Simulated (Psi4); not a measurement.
**CCSD(T)/def2-SVP (core potential, sweep point 8) run of NaI (SMILES [Na][I])**

What is the vertical singlet–triplet gap of NaI at CCSD(T)/def2-SVP (core potential, sweep point 8)? 

The calculation is run with Psi4 1.11.

2 further runs of the same task are left out: 2 set aside as unsound or not needed.

**Experimental background.**

The values below are for the diatomic molecule in the gas phase and come from reference works; they suit a general comparison better than a fine test.

The equilibrium bond length $R_e$ is $2.711\ \text{Å}$ [7]. The electric dipole moment is $9.236\ \mathrm{D}$ [5], also given as $9.24\ \mathrm{D}$ [4]. The nuclear quadrupole coupling of $^{127}\mathrm{I}$ has a magnitude of $259.87\ \mathrm{MHz}$ [8]; this is an old value, and later measurements differ from it slightly.

The dissociation energy $D_0$, counted from the vibrational ground state, is $3.00\ \mathrm{eV}$ [7]. Another compilation gives the bond energy as $297\ \mathrm{kJ\,mol^{-1}}$ [6], or about $3.1\ \mathrm{eV}$. Spin-orbit coupling in the free iodine atom lowers the dissociation limit by about $0.3\ \mathrm{eV}$, so a calculation without it gives too strong a bond. Zero-point motion matters far less, placing $D_0$ only about $0.02\ \mathrm{eV}$ below the well depth.

The first ionisation energy is listed as $7.64\ \mathrm{eV}$ [3]. An appearance potential of $8.7 \pm 0.3\ \mathrm{eV}$ for the parent ion $\mathrm{NaI^+}$, measured on the vapour [2], is an old result from linear extrapolation and lies about $1\ \mathrm{eV}$ above the photoionisation threshold; the lower value is therefore preferred. The electron affinity of the molecule is $0.865 \pm 0.01\ \mathrm{eV}$ [1].

Sources

[1] a printed reference work, on electron affinities of molecules and radicals
[2] a printed reference work, on appearance potentials of alkali halide vapours
[3] a printed reference work, on ionisation energies of gas-phase atoms and small molecules
[4] a printed reference work, on molecular shape, bond polarity and dipole moments
[5] a printed reference work, on electric dipole moments of small molecules
[6] a printed reference work, on melting points, boiling points and bond dissociation energies
[7] a printed reference work, on ionic bonding in alkali halide molecules
[8] a printed reference work, on nuclear quadrupole coupling in diatomic halides

The runs below aren't set against these values.

## 1. The molecule

NaI has 2 atoms, charge 0, and is taken as a singlet. As SMILES, `[Na][I]`. The shape comes from GFN2-xTB, which is rough for such elements, and wasn't checked as a minimum.

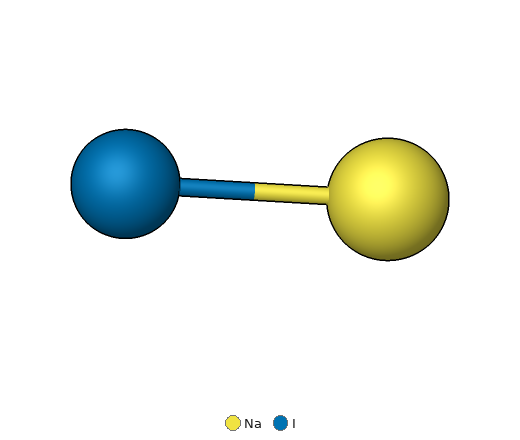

The structure, seen from a chosen angle (sodium yellow, iodine blue).

## 2. A single-point energy at CCSD(T)/def2-SVP (core potential, sweep point 8)

Input file run.py:

```python
import psi4

psi4.set_memory(1600000000)
psi4.set_num_threads(1)
psi4.core.set_output_file('ina.out', False)

molecule = psi4.geometry("""
0 1
Na     0.000000     0.000000     0.000000
I      0.000000     0.000000     2.803120
units angstrom
symmetry c1
""")

psi4.set_options(dict(basis='def2-SVP', reference='rhf', puream=True, scf_type='pk', num_frozen_docc=5))

e_tot, wfn = psi4.energy("ccsd(t)", return_wfn=True)
print(f'ccsd(t) energy: {e_tot:.10f} Eh')
for k, v in sorted(psi4.core.scalar_variables().items()):
    print(f'{k:45s} {v:18.10f}')
```

Run with:

```console
python run.py
```

ina.out:

```text
[...]
    !!!  WARNING: ECP capability is in beta. Please check occupations closely.  !!!
[...]
  Running in c1 symmetry.
[...]
  Nuclear repulsion =   51.914913715520569
[...]
  Multiplicity = 1
[...]
  Nalpha       = 18
  Nbeta        = 18
[...]
    Number of basis functions: 41
[...]
   @RHF iter   1:  -458.38770226917990   -3.63103e+00   1.11487e-02 ADIIS/DIIS
[...]
   @RHF iter  10:  -458.53165279040718   -1.30740e-12   2.29834e-09 DIIS
[...]
    Orbital Energies [Eh]
    ---------------------
    Doubly Occupied:
       1A    -40.529457     2A     -7.635339     3A     -5.485428
       4A     -5.482855     5A     -5.482855     6A     -2.851298
       7A     -2.179356     8A     -2.178297     9A     -2.178297
      10A     -2.175769    11A     -2.175769    12A     -1.575175
      13A     -1.575175    14A     -1.574285    15A     -0.783161
      16A     -0.314204    17A     -0.294938    18A     -0.294938
[...]
  @RHF Final Energy:  -458.53165279040718
   => Energetics <=
    Nuclear Repulsion Energy =             51.9149137155205693
    One-Electron Energy =                -851.3599420750776972
    Two-Electron Energy =                 340.9133755691499346
    Total Energy =                       -458.5316527904071791
[...]
 Multipole Moments:
 ------------------------------------------------------------------------------------
     Multipole            Electronic (a.u.)      Nuclear  (a.u.)        Total (a.u.)
 ------------------------------------------------------------------------------------
 L = 1.  Multiply by 2.5417464519 to convert [e a0] to [Debye]
 Dipole X            :          0.0000000            0.0000000            0.0000000
 Dipole Y            :          0.0000001            0.0000000            0.0000001
 Dipole Z            :         25.0628357          -29.0206525           -3.9578168
 Magnitude           :                                                    3.9578168
[...]
      * MP2 total energy                      = -458.655367080346309
[...]
      * CCSD total energy                     = -458.662693665160873
[...]
      * CCSD(T) total energy                  = -458.664728322397195
```

The script printed:

```text
ccsd(t) energy: -458.6647283224 Eh
(T) CORRECTION ENERGY                              -0.0020346572
CC D1 DIAGNOSTIC                                    0.0195782879
CC D2 DIAGNOSTIC                                    0.1253171631
CC NEW D1 DIAGNOSTIC                                0.0195782879
CC T1 DIAGNOSTIC                                    0.0050100247
CCSD CORRELATION ENERGY                            -0.1310408748
CCSD DOUBLES ENERGY                                -0.1310408748
CCSD ITERATIONS                                    13.0000000000
CCSD OPPOSITE-SPIN CORRELATION ENERGY              -0.0944320076
CCSD SAME-SPIN CORRELATION ENERGY                  -0.0366088672
CCSD SINGLES ENERGY                                 0.0000000000
CCSD TOTAL ENERGY                                -458.6626936652
CCSD(T) CORRELATION ENERGY                         -0.1330755320
CCSD(T) TOTAL ENERGY                             -458.6647283224
CURRENT CORRELATION ENERGY                         -0.1330755320
CURRENT ENERGY                                   -458.6647283224
CURRENT REFERENCE ENERGY                         -458.5316527904
DD SOLVATION ENERGY                                 0.0000000000
HF KINETIC ENERGY                                 275.3082770705
HF POTENTIAL ENERGY                              -733.8399298609
HF TOTAL ENERGY                                  -458.5316527904
HF VIRIAL RATIO                                     2.6655207670
MP2 CORRELATION ENERGY                             -0.1237142899
MP2 DOUBLES ENERGY                                 -0.1237142899
MP2 OPPOSITE-SPIN CORRELATION ENERGY               -0.0853375571
MP2 SAME-SPIN CORRELATION ENERGY                   -0.0383767329
MP2 SINGLES ENERGY                                 -0.0000000000
MP2 TOTAL ENERGY                                 -458.6553670803
NUCLEAR REPULSION ENERGY                           51.9149137155
ONE-ELECTRON ENERGY                              -851.3599420751
PCM POLARIZATION ENERGY                             0.0000000000
PE ENERGY                                           0.0000000000
SCF ITERATION ENERGY                             -458.5316527904
SCF ITERATIONS                                     10.0000000000
SCF TOTAL ENERGY                                 -458.5316527904
TWO-ELECTRON ENERGY                               340.9133755691
```

Run time: 4.8 s. Hardware: 1 thread of Intel Xeon 6975P-C (Granite Rapids), shared host; peak memory 0.21 GiB.

## 3. The triplet

Input file ina.py:

```python
import psi4

psi4.set_memory('1600 MB')
psi4.set_num_threads(1)
psi4.core.set_output_file('psi4.out', False)

geom = psi4.geometry("""
0 3
Na     0.000000     0.000000     0.000000
I      0.000000     0.000000     2.803120
units angstrom
symmetry c1
""")

options = {'basis': 'def2-SVP', 'reference': 'uhf', 'puream': True, 'scf_type': 'pk', 'num_frozen_docc': 5, 'maxiter': 150}
psi4.set_options(options)

result = psi4.energy("ccsd(t)")
print(f'ccsd(t) energy: {result:.10f} Eh')
for k, v in sorted(psi4.core.scalar_variables().items()):
    print(f'{k:45s} {v:18.10f}')
```

Run with:

```console
python ina.py
```

psi4.out:

```text
[...]
    !!!  WARNING: ECP capability is in beta. Please check occupations closely.  !!!
[...]
  Running in c1 symmetry.
[...]
  Nuclear repulsion =   51.914913715520569
[...]
  Multiplicity = 3
[...]
  Nalpha       = 19
  Nbeta        = 17
[...]
    Number of basis functions: 41
[...]
   @UHF iter   1:  -458.34091384784165   -3.58425e+00   7.59141e-03 ADIIS/DIIS
[...]
   @UHF iter  17:  -458.42326619811308   -6.82121e-13   2.90149e-09 DIIS
[...]
   @S^2 Observed:                2.005953921E+00
[...]
    Orbital Energies [Eh]
    ---------------------
    Alpha Occupied:
       1A    -40.470569     2A     -7.806033     3A     -5.670249
       4A     -5.646493     5A     -5.645010     6A     -2.800999
       7A     -2.360351     8A     -2.354309     9A     -2.353029
      10A     -2.334260    11A     -2.334132    12A     -1.523176
      13A     -1.521193    14A     -1.520910    15A     -0.970306
      16A     -0.498235    17A     -0.458035    18A     -0.440680
      19A     -0.156180
    Alpha Virtual:
      20A      0.060110    21A      0.065561    22A      0.090570
      23A      0.136921    24A      0.319476    25A      0.331914
[...]
  @UHF Final Energy:  -458.42326619811308
   => Energetics <=
    Nuclear Repulsion Energy =             51.9149137155205693
    One-Electron Energy =                -847.8236623562977456
    Two-Electron Energy =                 337.4854824426640789
    Total Energy =                       -458.4232661981130832
  UHF NO Occupations:
  HONO-2 :   17  A 1.9971846
  HONO-1 :   18  A 1.0000000
[...]
 Multipole Moments:
 ------------------------------------------------------------------------------------
     Multipole            Electronic (a.u.)      Nuclear  (a.u.)        Total (a.u.)
 ------------------------------------------------------------------------------------
 L = 1.  Multiply by 2.5417464519 to convert [e a0] to [Debye]
 Dipole X            :         -0.0000028            0.0000000           -0.0000028
 Dipole Y            :         -0.0000002            0.0000000           -0.0000002
 Dipole Z            :         30.6255122          -29.0206525            1.6048598
 Magnitude           :                                                    1.6048598
[...]
      * MP2 total energy                      = -458.525911639772062
[...]
      * CCSD total energy                     = -458.537433220649575
[...]
      * CCSD(T) total energy                     = -458.539004548396179
```

Wall time 7.2 s (1 thread of Intel Xeon 6975P-C (Granite Rapids), shared host); peak memory 0.22 GiB.

## 4. Outcome

Level: CCSD(T)/def2-SVP (core potential, sweep point 8), 5 core orbitals frozen.

```
                                                           quantity          value
                                              singlet: total energy  -458.66473 Eh
                       singlet: HOMO energy (Hartree–Fock orbitals)       -8.03 eV
                       singlet: LUMO energy (Hartree–Fock orbitals)       -0.45 eV
                     singlet: HOMO–LUMO gap (Hartree–Fock orbitals)        7.57 eV
               singlet: correlation energy (5 core orbitals frozen)     -133.1 mEh
                                            singlet: (T) correction      -2.03 mEh
                                             singlet: T1 diagnostic          0.005
                                              triplet: total energy  -458.53900 Eh
triplet: HOMO energy (Hartree–Fock orbitals) (highest over α and β)       -4.25 eV
 triplet: LUMO energy (Hartree–Fock orbitals) (lowest over α and β)       -2.52 eV
               triplet: correlation energy (5 core orbitals frozen)     -115.7 mEh
                                            triplet: (T) correction      -1.57 mEh
                         triplet: ⟨S²⟩ of the reference determinant          2.006
                                             triplet: T1 diagnostic          0.009
                   vertical energy of the triplet above the singlet       3.421 eV
```

At this shape the triplet lies 3.42 eV (79 kcal/mol) above the singlet. The triples (singlet) make up 1.5 % of the correlation energy. The triples (triplet) make up 1.4 % of the correlation energy.
